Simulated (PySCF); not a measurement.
**One shape, several levels: CF4 (SMILES FC(F)(F)F)**

Wanted: a comparison of 4 runs (BLYP/aug-cc-pVDZ, PBE/aug-cc-pVDZ, SVWN5/aug-cc-pVDZ, CCSD(T)/aug-cc-pVDZ) of CF4. The job is set up through a Python script.

Program for the calculation: PySCF 2.14.0.

1 further run of the same task is left out (set aside as unsound or not needed).

**Experimental background.**

Reference works give the enthalpy of formation of the gas from the elements as −933.03 kJ/mol under standard conditions [1] and as −933.2 kJ/mol [2]; a compiled value for 0 K is −927.9 kJ/mol [3]. The last is the closest to a calculated reaction energy, but it still contains zero-point motion. That of the molecule amounts to roughly 45 kJ/mol and is offset only in part by that of the elements.

The mean static polarisability, from the dielectric constant, is compiled as 4.270 × 10⁻⁴⁰ C² m² J⁻¹ [5]. A compiled polarisability volume of 38.38 × 10⁻²⁵ cm³ [6] is the same quantity in other units, and the two agree. A dielectric measurement also takes in the vibrational polarisation, which is large for the strongly polar C–F bonds, so a purely electronic polarisability at fixed nuclei lies lower.

The compiled proton affinity is 529.3 kJ/mol [4]. X-ray photoelectron spectroscopy of the free molecule gave a C 1s binding energy of 301.8 ± 0.2 eV, a compiled value from work of 1970 [7].

Two values are less secure. The compiled F 1s binding energy, 695.0 ± 0.2 eV by the same technique [7], is an old one and lies somewhat below later determinations. The first ionisation energy is compiled as 16.0 eV [8], but CF₄⁺ dissociates promptly to CF₃⁺ and F, so this figure is unsuitable for comparison with an adiabatic energy.

Sources

[1] a printed reference work, on standard thermodynamic data of inorganic and organic substances
[2] a printed reference work, on thermochemical and physical properties of inorganic compounds
[3] a printed reference work, on standard thermodynamic properties of substances
[4] a printed reference work, on gas-phase proton affinities of small molecules
[5] a printed reference work, on molecular polarisabilities and hyperpolarisabilities of small molecules
[6] a printed reference work, on physical properties of adsorbate gases and vapors
[7] a printed reference work, on core-level binding energies of small gas molecules
[8] a printed reference work, on ionization and energy loss in detector gases

The runs below aren't set against these values.

## 1. The system as given

CF4: 5 atoms, total charge 0, spin state singlet. SMILES: `FC(F)(F)F`. The C2–F4 distance was set to 1.713 Å, away from the relaxed value.

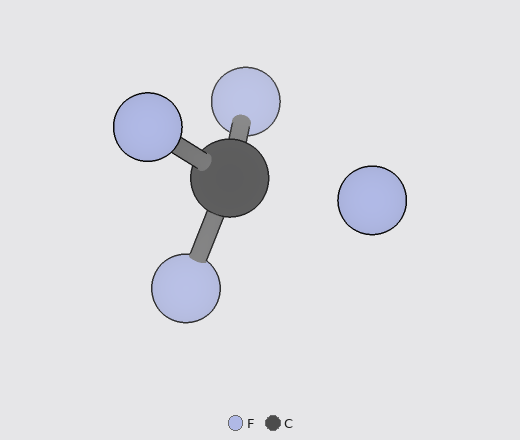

Viewed from a chosen angle; fluorine light blue, carbon dark grey.

## 2. A single-point energy at BLYP/aug-cc-pVDZ (run 1)

calc.py

```python
from pyscf import gto, dft

mol = gto.M(
    atom='''
F     -0.707905     0.256682     1.276860
C      0.152195     0.216682     0.279060
F      1.299695    -0.269918     0.707460
F     -0.464000    -0.786000    -0.966200
F      0.338795     1.434382    -0.189340
''',
    charge=0,
    verbose=3,
    spin=0,
    basis='aug-cc-pvdz',
    max_memory=1860,
)

mf = dft.RKS(mol)
mf.xc = 'blyp'
mf.conv_tol = 1e-10
mf.grids.level = 5
mf.kernel()
if not mf.converged:
    mf = mf.newton().run(mf.mo_coeff, mf.mo_occ)

e_final = mf.e_tot
print('Final energy', e_final)
```

Run with:

```bash
OMP_NUM_THREADS=1 python calc.py
```

The program printed:

```text
converged SCF energy = -437.468344817936
Final energy -437.46834481793553
```

Run time: 23 s. Hardware: 1 thread of Intel Xeon at 2.70GHz, shared host; peak memory 0.62 GiB.

## 3. The energy at PBE/aug-cc-pVDZ (run 2)

job.py

```python
from pyscf import gto, dft

mol = gto.M(
    atom=[
    ('F', (-0.707905, 0.256682, 1.276860)),
    ('C', (0.152195, 0.216682, 0.279060)),
    ('F', (1.299695, -0.269918, 0.707460)),
    ('F', (-0.464000, -0.786000, -0.966200)),
    ('F', (0.338795, 1.434382, -0.189340)),
],
    verbose=3,
    charge=0,
    max_memory=1860,
    basis='aug-cc-pvdz',
    spin=0,
)

mf = dft.RKS(mol)
mf.xc = 'pbe'
mf.grids.level = 5
mf.conv_tol = 1e-10
mf.kernel()
if not mf.converged:
    mf = mf.newton().run(mf.mo_coeff, mf.mo_occ)

etot = mf.e_tot
print('E(%s) = %.9f' % ('PBE', etot))
```

Run with:

```bash
OMP_NUM_THREADS=1 python job.py
```

The program printed:

```text
converged SCF energy = -437.094470376925
E(PBE) = -437.094470377
```

Wall time 21 s (1 thread of Intel Xeon at 2.70GHz, shared host); peak memory 0.62 GiB.

## 4. The energy at SVWN5/aug-cc-pVDZ (run 3)

calc.py

```python
from pyscf import gto, dft

mol = gto.Mole()
mol.atom = '''
F     -1.337747     0.485059     2.412916
C      0.287607     0.409470     0.527347
F      2.456068    -0.510071     1.336906
F     -0.876833    -1.485325    -1.825853
F      0.640230     2.710589    -0.357801
'''
mol.verbose = 3
mol.basis = 'aug-cc-pvdz'
mol.max_memory = 1860
mol.charge = 0
mol.unit = 'bohr'
mol.build()

mf = dft.RKS(mol, xc='svwn')
mf.conv_tol = 1e-10
mf.grids.level = 5
mf.kernel()
if not mf.converged:
    mf = mf.newton().run(mf.mo_coeff, mf.mo_occ)

energy = mf.e_tot
print('Final energy', energy)
```

Run with:

```bash
OMP_NUM_THREADS=1 python calc.py
```

The program printed:

```text
converged SCF energy = -434.647106509606
Final energy -434.6471065096056
```

It took 11 s on 1 thread of Intel Xeon at 2.70GHz, shared host; peak memory 0.42 GiB.

## 5. A single-point energy at CCSD(T)/aug-cc-pVDZ (run 4)

input.py

```python
from pyscf import gto, cc

molecule = gto.Mole()
molecule.atom = '''
F     -1.337747     0.485059     2.412916
C      0.287607     0.409470     0.527347
F      2.456068    -0.510071     1.336906
F     -0.876833    -1.485325    -1.825853
F      0.640230     2.710589    -0.357801
'''
molecule.max_memory = 1860
molecule.basis = 'aug-cc-pvdz'
molecule.unit = 'bohr'
molecule.verbose = 4
molecule.build()

mf = molecule.RHF()
mf.conv_tol = 1e-10
mf.kernel()
if not mf.converged:
    mf = mf.newton().run(mf.mo_coeff, mf.mo_occ)

mycc = cc.CCSD(mf, frozen=5)
mycc.kernel()
e_t = mycc.ccsd_t()
etot = mycc.e_tot + e_t
print('Final energy', etot)
```

Run with:

```bash
OMP_NUM_THREADS=1 python input.py
```

The program printed:

```text
PySCF version 2.14.0

[... 61 lines left out ...]
converged SCF energy = -435.615527829032
[... 12 lines left out ...]
Init t2, MP2 energy = -436.581195338001  E_corr(MP2) -0.965667508968952
[... 12 lines left out ...]
CCSD converged
[... 2 lines left out ...]
Final energy -436.61394838846957
```

Wall time 1.8 min (1 thread of Intel Xeon at 2.70GHz, shared host); peak memory 1.5 GiB.

## 6. Overview of the runs

| run | level | integration grid | frozen core orbitals | energy (Eh) | dipole moment (D) of the reference | HOMO energy (eV) | LUMO energy (eV) | wall time |
| --- | --- | --- | --- | --- | --- | --- | --- | --- |
| 1 | BLYP/aug-cc-pVDZ | 5 | – | -437.468345 | 1.73 | -9.25 | -3.16 | 23 s |
| 2 | PBE/aug-cc-pVDZ | 5 | – | -437.094470 | 1.74 | -9.28 | -3.16 | 21 s |
| 3 | SVWN5/aug-cc-pVDZ | 5 | – | -434.647107 | 1.74 | -9.51 | -3.44 | 11 s |
| 4 | CCSD(T)/aug-cc-pVDZ | – | 5 | -436.613948 | 1.78 | -17.09 | 1.83 | 1.8 min |

## 7. What came out

| quantity | value |
| --- | --- |
| run 4: total energy | -436.61395 Eh |
| run 4: dipole moment (Hartree–Fock density) | 1.78 D |
| run 4: HOMO energy (Hartree–Fock orbitals) | -17.09 eV |
| run 4: LUMO energy (Hartree–Fock orbitals) | 1.83 eV |
| run 4: HOMO–LUMO gap (Hartree–Fock orbitals) | 18.92 eV |
| run 4: correlation energy (5 core orbitals frozen) | -998.4 mEh |
| run 4: (T) correction | -29.38 mEh |
| run 4: T1 diagnostic | 0.016 |

In words: Over runs 1, 2, 3 the dipole moment (its size) runs from 1.73 D (BLYP/aug-cc-pVDZ) to 1.74 D (PBE/aug-cc-pVDZ). Over runs 1, 2, 3 the HOMO–LUMO gap runs from 6.06 eV (SVWN5/aug-cc-pVDZ) to 6.12 eV (PBE/aug-cc-pVDZ). Totals of different functionals can't be ranked against each other. All runs together took 2.8 min, the longest 1.8 min.
